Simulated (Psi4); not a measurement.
# CS (carbon monosulfide) at MP2/cc-pVTZ

Aim: the vertical singlet–triplet gap of CS (carbon monosulfide) at MP2/cc-pVTZ, from 2 runs. 

Program for the calculation: Psi4 1.11.

**Experimental background.**

Carbon monosulfide is a diatomic molecule, described here in the gas phase. The values are compiled ones from reference works.

The equilibrium distance between carbon and sulfur is given as 1.53 Å [5], and a second compilation puts the bond length at 1.5349 Å [7], which rounds to the same figure. The rotational constant of the vibrational ground state, B₀, is 0.817085 cm⁻¹ [9]. Zero-point vibration makes B₀ smaller, by roughly 0.4 %, than the constant Bₑ that follows from a calculated equilibrium bond length.

The electric dipole moment is listed as 1.958 D [4] and as 1.98 D [5], a difference of about 0.02 D.

For the first ionisation energy, one compilation gives 11.33 ± 0.01 eV [1] and another 11.71 eV [2]. The higher figure is an old one and lies well above the usual value of about 11.3 eV, so the lower is to be preferred. Electron spectroscopy gives a vertical ionisation energy of 11.4 eV for the outermost valence shell [3]; this refers to ionisation at the geometry of the neutral molecule, and is to be compared with a calculation in which the ion is not allowed to relax. The electron affinity is small, at 0.21 eV [6] or 0.20 eV [2].

The energy needed to break the molecule into its atoms is listed as 173.6 ± 3.5 kcal/mol [7], an old value; more recent work places it slightly lower. The proton affinity, which measures the energy released when the gaseous molecule takes up a proton, is 791.5 kJ/mol [8].

Sources

[1] a printed reference work, on ionization potentials of gas-phase molecules
[2] a printed reference work, on absolute electronegativity and hardness of atoms and ligands
[3] a printed reference work, on molecular photoionization in astrophysics and aeronomy
[4] a printed reference work, on electric dipole moments of small molecules
[5] a printed reference work, on bond lengths and dipole moments of small molecules
[6] a printed reference work, on molecular dipole moments, polarizabilities and electron affinities
[7] a printed reference work, on bond lengths and energies of heteronuclear diatomics
[8] a printed reference work, on gas-phase proton affinities of small molecules
[9] a printed reference work, on infrared, rotational and Raman spectroscopy of small molecules

This is context; the session makes no direct comparison.

## Step 1: The system as given

CS: 2 atoms, total charge 0, spin state singlet. As SMILES, `[C-]#[S+]`. Geometry: the measured bond length.

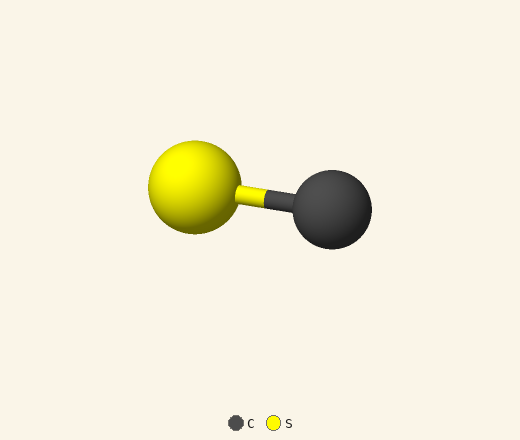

The structure, seen from a chosen angle (carbon dark grey, sulfur yellow).

## Step 2: A single-point energy at MP2/cc-pVTZ

Input file calc.in:

```
memory 1600 MB

molecule mol {
  0 1
  C
  S 1 1.534941
  symmetry c1
}

set globals {
  reference rhf
  puream true
  e_convergence 1e-09
  d_convergence 1e-08
  scf_type pk
  num_frozen_docc 6
  mp2_type conv
}

e = energy('mp2/cc-pVTZ')
```

Started as:

```bash
psi4 -n 1 calc.in calc.out
```

calc.out, cut to the lines that bear on the results:

```text
[...]
  Running in c1 symmetry.
[...]
  Nuclear repulsion =   33.096394079199136
[...]
  Multiplicity = 1
[...]
  Nalpha       = 11
  Nbeta        = 11
[...]
    Number of basis functions: 64
[...]
   @RHF iter   1:  -435.33507055875015   -6.42811e-01   2.34519e-03 DIIS/ADIIS
[...]
   @RHF iter  10:  -435.35268716284162   -2.84217e-12   1.88205e-09 DIIS
[...]
    Orbital Energies [Eh]
    ---------------------
    Doubly Occupied:
       1A    -91.998969     2A    -11.354024     3A     -9.006257
       4A     -6.686303     5A     -6.685255     6A     -6.685255
       7A     -1.100184     8A     -0.691118     9A     -0.469410
      10A     -0.461945    11A     -0.461945
[...]
  @RHF Final Energy:  -435.35268716284162
   => Energetics <=
    Nuclear Repulsion Energy =             33.0963940791991362
    One-Electron Energy =                -665.6968330084282570
    Two-Electron Energy =                 197.2477517663874664
    Total Energy =                       -435.3526871628416188
[...]
 Multipole Moments:
 ------------------------------------------------------------------------------------
     Multipole            Electronic (a.u.)      Nuclear  (a.u.)        Total (a.u.)
 ------------------------------------------------------------------------------------
 L = 1.  Multiply by 2.5417464519 to convert [e a0] to [Debye]
 Dipole X            :         -0.0000000            0.0000000           -0.0000000
 Dipole Y            :         -0.0000000            0.0000000           -0.0000000
 Dipole Z            :          0.6020139            0.0110540            0.6130678
 Magnitude           :                                                    0.6130678
[...]
	SCS-MP2 Total Energy (a.u.)        :  -435.65138825644300
	SOS-MP2 Total Energy (a.u.)        :  -435.62652015930911
	SCSN-MP2 Total Energy (a.u.)       :  -435.48399071570844
[...]
	SOS-PI-MP2 Total Energy (a.u.)     :  -435.67215899205371
[...]
	MP2 Total Energy (a.u.)            :  -435.65548561796612
[...]
```

It took 2.8 s on 1 thread of Intel Xeon 6975P-C (Granite Rapids), shared host; peak memory 0.42 GiB.

## Step 3: The triplet, same level

Input file input.in:

```
memory 1600 MB

molecule geom {
  0 3
  C
  S 1 R2

  R2 = 1.534941
  symmetry c1
  no_reorient
  no_com
}

set {
  basis cc-pVTZ
  reference uhf
  puream true
  e_convergence 1e-09
  d_convergence 1e-08
  scf_type pk
  num_frozen_docc 6
  mp2_type conv
  maxiter 200
}

energy_value, wavefunction = energy("mp2", return_wfn=True)
```

Started as:

```bash
psi4 -i input.in -o input.out -n 1
```

input.out, cut to the lines that bear on the results:

```text
[...]
  Running in c1 symmetry.
[...]
  Nuclear repulsion =   33.096394079199136
[...]
  Multiplicity = 3
[...]
  Nalpha       = 12
  Nbeta        = 10
[...]
    Number of basis functions: 64
[...]
   @UHF iter   1:  -435.22233929627362   -5.30080e-01   2.86246e-03 ADIIS/DIIS
[...]
   @UHF iter  18:  -435.26982736870025   -2.26237e-11   2.13509e-09 DIIS
[...]
   @S^2 Observed:                2.376082291E+00
[...]
  @UHF Final Energy:  -435.26982736870025
   => Energetics <=
    Nuclear Repulsion Energy =             33.0963940791991362
    One-Electron Energy =                -665.7769484424121629
    Two-Electron Energy =                 197.4107269945127143
    Total Energy =                       -435.2698273687002484
  UHF NO Occupations:
  HONO-2 :   10  A 1.8062923
  HONO-1 :   11  A 1.0000000
[...]
 Multipole Moments:
 ------------------------------------------------------------------------------------
     Multipole            Electronic (a.u.)      Nuclear  (a.u.)        Total (a.u.)
 ------------------------------------------------------------------------------------
 L = 1.  Multiply by 2.5417464519 to convert [e a0] to [Debye]
 Dipole X            :          0.0000000            0.0000000            0.0000000
 Dipole Y            :         -0.0000000            0.0000000           -0.0000000
 Dipole Z            :         -0.2212147            0.0110540           -0.2101608
 Magnitude           :                                                    0.2101608
[...]
	SCS-MP2 Total Energy (a.u.)        :  -435.49802960896056
	SOS-MP2 Total Energy (a.u.)        :  -435.47578842512434
	SCSN-MP2 Total Energy (a.u.)       :  -435.38726081935556
[...]
	SOS-PI-MP2 Total Energy (a.u.)     :  -435.51011526786164
[...]
	MP2 Total Energy (a.u.)            :  -435.50818513389567
[...]
```

Wall time 3.6 s (1 thread of Intel Xeon 6975P-C (Granite Rapids), shared host); peak memory 0.42 GiB.

## Step 4: Outcome

At MP2/cc-pVTZ, 6 core orbitals frozen:

| quantity | value |
| --- | --- |
| singlet: total energy | -435.65549 Eh |
| singlet: HOMO energy (Hartree–Fock orbitals) | -12.57 eV |
| singlet: LUMO energy (Hartree–Fock orbitals) | 1.67 eV |
| singlet: HOMO–LUMO gap (Hartree–Fock orbitals) | 14.24 eV |
| singlet: correlation energy (6 core orbitals frozen) | -302.8 mEh |
| triplet: total energy | -435.50819 Eh |
| triplet: HOMO energy (Hartree–Fock orbitals) (highest over α and β) | -8.57 eV |
| triplet: LUMO energy (Hartree–Fock orbitals) (lowest over α and β) | 0.50 eV |
| triplet: correlation energy (6 core orbitals frozen) | -238.4 mEh |
| triplet: ⟨S²⟩ | 2.376 |
| vertical energy of the triplet above the singlet | 4.008 eV |

In words: At this shape the triplet lies 4.01 eV (387 kJ/mol) above the singlet. ⟨S²⟩ (triplet) is 2.38 where a pure triplet has 2.00: the reference is spin-contaminated.
